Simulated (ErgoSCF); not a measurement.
# KBr (SMILES [K][Br]) at 5 levels

We compute a comparison of 5 runs (HF/STO-3G, HF/6-31G, HF/def2-SVP, PBE0/def2-SVP, B3LYP/6-31G*) of KBr. 

The calculation is run with ErgoSCF 3.8.

**Experimental background.**

Q: How long is the bond?
A: The equilibrium K–Br separation is given as 0.282 nm in a reference work [3]. This applies to the isolated molecule, not to the crystal.

Q: How much energy is needed to break it?
A: Reference works give 3.97 eV [3], 91.5 kcal/mol [4] and 378.7 kJ/mol [2]. The first two agree within rounding, and the third is lower by about 4 kJ/mol, or 0.04 eV. Spin–orbit coupling matters more than this spread: it lowers the ground level of the free bromine atom by about 0.15 eV, so a calculation that omits it gives a dissociation energy too high by about that amount.

Q: How large is the dipole moment?
A: Two compiled magnitudes are 10.63 D [5] and 10.41 D [6]. The second is an older value, and later measurements support the first.

Q: Does the molecule bind an extra electron?
A: Yes. The compiled electron affinity of the neutral molecule is 0.642 ± 0.01 eV [1], so the anion is stable against loss of the electron.

Q: What is known of the field gradient at the bromine nucleus?
A: The quadrupole coupling constant of ⁷⁹Br has a magnitude of 10.244 MHz in a 1955 compilation [7]. Comparing it with a computed field gradient also requires the nuclear quadrupole moment of ⁷⁹Br.

Sources

[1] a printed reference work, on electron affinities of molecules and radicals
[2] a printed reference work, on melting points, boiling points and bond dissociation energies
[3] a printed reference work, on ionic bonding in diatomic molecules
[4] a printed reference work, on polar covalence and bond energies of gaseous halides
[5] a printed reference work, on molecular shape, bond polarity and dipole moments
[6] a printed reference work, on bond lengths and dipole moments of small molecules
[7] a printed reference work, on nuclear quadrupole coupling in diatomic halides

This is context; the session makes no direct comparison.

### Step 1. Starting point

KBr has 2 atoms, charge 0, and is taken as a singlet. As SMILES, `[K][Br]`. Geometry: relaxed at PBE0-D4/def2-TZVP.

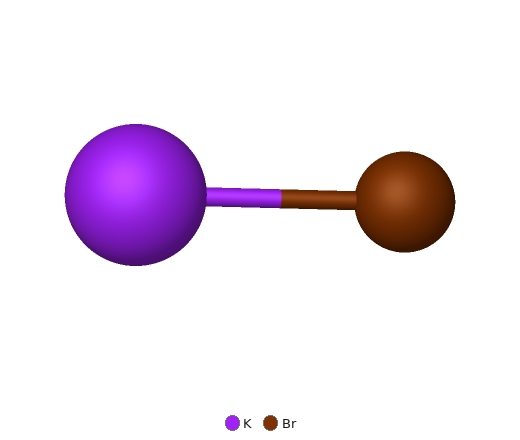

Viewed from a chosen angle; potassium purple, bromine brown.

### Step 2. The energy at HF/STO-3G (run 1)

Input file run.inp:

```
set_nthreads("env")
molecule_inline
K  2.31869395 -0.86870710 1.15915800
Br -2.26294703 0.75494559 -1.15141013
EOF
scf.use_diagonalization = 1
tmpdir = "."
charge = 0
scf.max_number_of_iterations = 120
scf.output_mulliken_pop = 1
basis = "STO-3G"
run "HF"
```

The basis set STO-3G is read from a file made from the Basis Set Exchange's data (not shown).

On the command line:

```sh
$ ergo run.inp
```

Output:

```text
[...]
INSC SCF_general constructor, number of basis functions: 31
[...]
INSC Energy   1 =      -3113.62856843465
[...]
INDE E_LUMO =          0.15004880043
[...]
INSC Energy  10 =      -3137.81139688087  ( diff     -0.000000000008185 )
[...]
RESC CONVERGED after  10 iterations.
RESC FINAL ENERGY:      -3137.81139688087
[...]
INSC SCF: dipole_moment_x [atomic units] =       3.14814354
INSC SCF: dipole_moment_y [atomic units] =      -1.11564650
INSC SCF: dipole_moment_z [atomic units] =       1.58764080
[...]
```

Run time: 1.6 s. Hardware: 1 thread of Intel Xeon 6975P-C (Granite Rapids), shared host; peak memory 0.26 GiB.

### Step 3. A single-point energy at HF/6-31G (run 2)

Input file run.inp:

```
set_nthreads(1)
tmpdir = "."
basis = "6-31G"
scf.output_mulliken_pop = 1
scf.max_number_of_iterations = 120
scf.use_diagonalization = 1
molecule_inline
K      2.31869395    -0.86870710     1.15915800
Br    -2.26294703     0.75494559    -1.15141013
EOF
run "HF"
```

The basis set 6-31G is read from a file made from the Basis Set Exchange's data (not shown).

On the command line:

```sh
$ ergo run.inp
```

Output:

```text
[...]
INSC SCF_general constructor, number of basis functions: 54
[...]
INSC Energy   1 =      -2129.71663647625
[...]
INDE E_LUMO =         -0.01561134971
[...]
INSC Energy  17 =      -3171.26393315085  ( diff     -0.000000000008640 )
[...]
RESC CONVERGED after  17 iterations.
RESC FINAL ENERGY:      -3171.26393315085
[...]
INSC SCF: dipole_moment_x [atomic units] =       3.96427913
INSC SCF: dipole_moment_y [atomic units] =      -1.40487055
INSC SCF: dipole_moment_z [atomic units] =       1.99922627
[...]
```

It took 24 s on 1 thread of Intel Xeon 6975P-C (Granite Rapids), shared host; peak memory 0.26 GiB.

### Step 4. A single-point energy at HF/def2-SVP (run 3)

Input file ergo.in:

```
# single point, BrK
set_nthreads(1)
tmpdir = "."
scf.use_diagonalization = 1
scf.output_mulliken_pop = 1
basis = "def2-SVP"
scf.max_number_of_iterations = 120
molecule_inline
K      2.31869395    -0.86870710     1.15915800
Br    -2.26294703     0.75494559    -1.15141013
EOF
run "HF"
```

The basis set def2-SVP is read from a file made from the Basis Set Exchange's data (not shown).

On the command line:

```sh
$ ergo ergo.in
```

Output:

```text
[...]
INSC SCF_general constructor, number of basis functions: 56
[...]
INSC Energy   1 =      -2091.78204350403
[...]
INDE E_LUMO =         -0.00826027360
[...]
INSC Energy  17 =      -3171.26765627690  ( diff      0.000000000005002 )
[...]
RESC CONVERGED after  17 iterations.
RESC FINAL ENERGY:      -3171.26765627690
[...]
INSC SCF: dipole_moment_x [atomic units] =       3.67550126
INSC SCF: dipole_moment_y [atomic units] =      -1.30253277
INSC SCF: dipole_moment_z [atomic units] =       1.85359265
[...]
```

Run time: 17 s. Hardware: 1 thread of Intel Xeon 6975P-C (Granite Rapids), shared host; peak memory 0.26 GiB.

Run 4 isn't shown in full; the table further down has it.

### Step 5. A single-point energy at B3LYP/6-31G(d) (spherical functions) (run 5)

Input file molecule.xyz:

```xyz
2

K      1.227000    -0.459700     0.613400
Br    -1.197500     0.399500    -0.609300
```

Input file input.ego:

```
set_nthreads("env")
molecule "molecule.xyz"
XC.radint = 1e-11
scf.use_diagonalization = 1
tmpdir = "."
scf.max_number_of_iterations = 120
scf.output_mulliken_pop = 1
XC.sparse_mode = 0
basis = "6-31G*"
XC.angint = 41
run "B3LYP-G"
```

The basis set 6-31G* is read from a file made from the Basis Set Exchange's data (not shown).

On the command line:

```sh
$ ergo input.ego
```

Output:

```text
[...]
INDF Weighted mixed functional:
[...]
INSC Energy   1 =      -1913.12174633901
[...]
INDE E_LUMO =         -0.06291715027
[...]
INSC Energy  16 =      -3173.86158418789  ( diff      0.000000000018190 )
[...]
RESC CONVERGED after  16 iterations.
RESC FINAL ENERGY:      -3173.86158418789
[...]
INSC SCF: dipole_moment_x [atomic units] =       3.52691482
INSC SCF: dipole_moment_y [atomic units] =      -1.24987643
INSC SCF: dipole_moment_z [atomic units] =       1.77865910
[...]
```

Wall time 37 s (1 thread of Intel Xeon 6975P-C (Granite Rapids), shared host); peak memory 0.26 GiB.

### Step 6. The series

```csv
run,level,integration grid,radint,energy (Eh),dipole moment (D),wall time
1,HF/STO-3G,–,–,-3137.811397,9.40,1.6 s
2,HF/6-31G,–,–,-3171.263933,11.84,24 s
3,HF/def2-SVP,–,–,-3171.267656,10.97,17 s
4,PBE0/def2-SVP,Turbo,1e-11,-3173.300543,10.37,17 s
5,B3LYP/6-31G* (spherical functions),Turbo,1e-11,-3173.861584,10.53,37 s
```

### Step 7. Summary of results

| quantity | value |
| --- | --- |
| run 5: total energy | -3173.86158 Eh |
| run 5: dipole moment | 10.53 D |

In words: The dipole moment (its size) runs from 9.40 D (HF/STO-3G) to 11.84 D (HF/6-31G). Totals of different functionals can't be ranked against each other. In run 1 the basis is minimal, so the values are rough. All runs together took 96 s, the longest 37 s.
